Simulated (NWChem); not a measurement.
# B3LYP/jorge-DZP run of SOF2 (thionyl fluoride)

Aim: the vertical ionisation energy of SOF2 (thionyl fluoride) at B3LYP/jorge-DZP, from 2 runs. 

The results are computed with NWChem 7.3.0.

**What is known from experiment.**

Rotational spectroscopy of the gas gives, in the A-reduction, $A = 8614.8$ MHz, $B = 8356.95$ MHz and $C = 4952.94$ MHz, as compiled in a reference work [4]. These constants include vibrational averaging, which usually leaves them a few tenths of a percent below those of the static equilibrium structure. That difference far exceeds the last digits quoted, so a calculation without vibrational corrections should not be judged by them.

The molecule is pyramidal, with sulfur at the apex. Compiled bond lengths are $141.2$ pm for S–O [1] and $1.585 \pm 0.005$ Å for S–F [2]. The F–S–O angle is $106.8^\circ$ [1] and the F–S–F angle $92.8 \pm 1^\circ$ [2]. A rigid molecule built from these four values, with the most abundant isotopes, reproduces the three rotational constants to roughly $0.1\,\%$. This shows that the figures are mutually consistent, but not that they are independent.

The total dipole moment is $1.63$ D, also a compiled value [3]. By symmetry it lies in the mirror plane that contains the S–O bond.

The F 1s binding energy depends most on an outside calibration. Gas-phase photoelectron spectroscopy with Mg K$\alpha$ radiation puts it at $693.6$ eV, on a scale where F 1s of CHF$_3$ lies at $694.4$ eV [5]. Any revision of that reference moves the value equally. A Hartree–Fock orbital energy omits the relaxation around the core hole and so overestimates the binding energy.

Sources

[1] a printed reference work, on bond angles and electron pair repulsion in molecules
[2] a printed reference work, on bond lengths and angles of inorganic molecules
[3] a printed reference work, on dielectric and dipole properties of inorganic substances
[4] a printed reference work, on rotational and centrifugal distortion constants of asymmetric rotors
[5] a printed reference work, on fluorine core-level binding energies from photoelectron spectroscopy

The runs below aren't set against these values.

### 1 The molecule

SOF2 has 4 atoms, charge 0, and is taken as a singlet. SMILES: `O=S(F)F`. The coordinates come from a PBE0-D4/def2-TZVP relaxation.

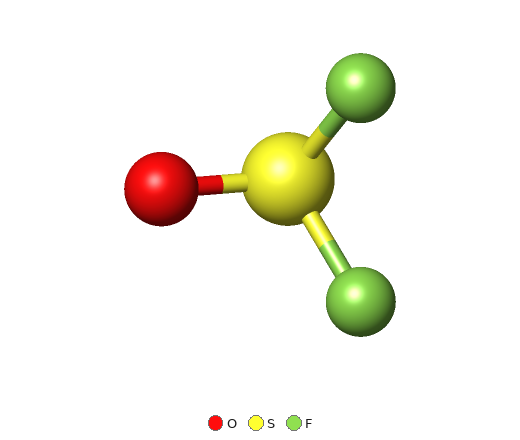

Viewed from a chosen angle; oxygen red, sulfur yellow, fluorine green.

### 2 The energy at B3LYP/jorge-DZP

The input, run.nw:

```
start run
memory stack 880 mb heap 220 mb global 1100 mb

geometry units angstrom noautosym nocenter noautoz
  O        0.932400       0.066600      -1.017800
  S       -0.151300      -0.426200      -0.245700
  F       -1.124400       0.804200       0.000400
  F        0.343300      -0.444600       1.263100
end

basis spherical bse
  * library jorge-DZP
end

dft
  xc b3lyp
  mult 1
  grid fine
  convergence energy 1e-08
  iterations 100
  mulliken
  print low
end

task dft
```

Launch:

```bash
$ nwchem run.nw > run.out
```

What it wrote:

```text
[...]
 d= 0,ls=0.0,diis     1   -672.9520228780 -8.67D+02  2.91D-02  3.25D+00     1.2
[...]
 d= 0,ls=0.0,diis    10   -673.1251799466 -1.28D-09  1.11D-06  2.61D-08     7.9
         Total DFT energy =     -673.125179946603
      One electron energy =    -1316.131348862274
           Coulomb energy =      504.388839682201
    Exchange-Corr. energy =      -55.312201946530
 Nuclear repulsion energy =      193.929531180000
[...]
      Total Density - Mulliken Population Analysis
     ---------------------------------------------
    Atom       Charge   Shell Charges
 -----------   ------   -------------------------------------------------------
    1 O    8     8.40   0.95  1.03  0.88  0.97  3.41  1.15  0.02
    2 S   16    15.08   0.32  0.74  0.76  0.16  2.00  1.24  0.55  5.68  0.63  1.87  0.55  0.59
    3 F    9     9.26   0.95  1.02  0.90  1.06  3.99  1.34  0.00
    4 F    9     9.26   0.95  1.02  0.90  1.06  3.99  1.34  0.00
[...]
```

Run time: 8.7 s. Hardware: 1 thread of AMD EPYC 7R43 (Zen 3), shared host; peak memory 0.1 GiB.

### 3 The doublet cation at the same level

The input, f2os.xyz:

```xyz
4

O      0.932400     0.066600    -1.017800
S     -0.151300    -0.426200    -0.245700
F     -1.124400     0.804200     0.000400
F      0.343300    -0.444600     1.263100
```

The input, f2os.nw:

```
start f2os
memory stack 880 mb heap 220 mb global 1100 mb
charge 1

geometry units angstroms noautosym nocenter noautoz
   load format xyz f2os.xyz
end

basis spherical bse
   * library jorge-DZP
end

dft
   xc b3lyp
   mult 2
   grid fine
   convergence energy 1e-08
   maxiter 100
   mulliken
   noprint "final vectors analysis"
end

task dft energy
```

Launch:

```bash
$ nwchem f2os.nw > f2os.out
```

What it wrote:

```text
[...]
          Wavefunction type:  spin polarized.
          No. of atoms     :     4
          No. of electrons :    41
[...]
          Charge           :     1
          Spin multiplicity:     2
[...]
          AO basis - number of functions:    69
[...]
              XC Information
              --------------
                         B3LYP Method XC Potential
                     Hartree-Fock (Exact) Exchange  0.200
                        Slater Exchange Functional  0.800 local
                    Becke 1988 Exchange Functional  0.720 non-local
              Lee-Yang-Parr Correlation Functional  0.810
                  VWN I RPA Correlation Functional  0.190 local
[...]
 d= 0,ls=0.0,diis     1   -672.4463536538 -8.66D+02  1.42D-02  1.05D+00     1.6
[...]
 d= 0,ls=0.0,diis    14   -672.6694747148 -7.50D-10  2.08D-07  7.45D-10    14.2
[...]
         Total DFT energy =     -672.669474714758
      One electron energy =    -1302.570079027455
           Coulomb energy =      490.841013500384
    Exchange-Corr. energy =      -54.869940367687
 Nuclear repulsion energy =      193.929531180000
[...]
      Total Density - Mulliken Population Analysis
     ---------------------------------------------
    Atom       Charge   Shell Charges
 -----------   ------   -------------------------------------------------------
    1 O    8     8.03   0.95  1.03  0.92  0.97  3.28  0.86  0.02
    2 S   16    14.78   0.32  0.74  0.76  0.16  2.00  1.27  0.35  5.68  0.62  1.92  0.40  0.58
    3 F    9     9.09   0.95  1.02  0.92  1.05  3.94  1.21  0.01
    4 F    9     9.09   0.95  1.02  0.92  1.05  3.94  1.21  0.01
[...]
      <S2> =      0.7595 (Exact =     0.7500)
[...]
```

Run time: 15 s. Hardware: 1 thread of AMD EPYC 7R43 (Zen 3), shared host; peak memory 0.11 GiB.

### 4 Outcome

Level: B3LYP/jorge-DZP.

```
                                          quantity          value
                        singlet SOF2: total energy  -673.12518 Eh
                      doublet cation: total energy  -672.66947 Eh
                              doublet cation: ⟨S²⟩          0.759
vertical ionisation energy (to the doublet cation)      12.400 eV
```

What this shows: Removing an electron at fixed nuclei costs 12.40 eV (1196 kJ/mol). Mulliken charges (singlet SOF2) run from -0.40 on O1 to +0.92 on S2; they depend strongly on the basis. Mulliken charges (doublet cation) run from -0.09 on F3 to +1.22 on S2.
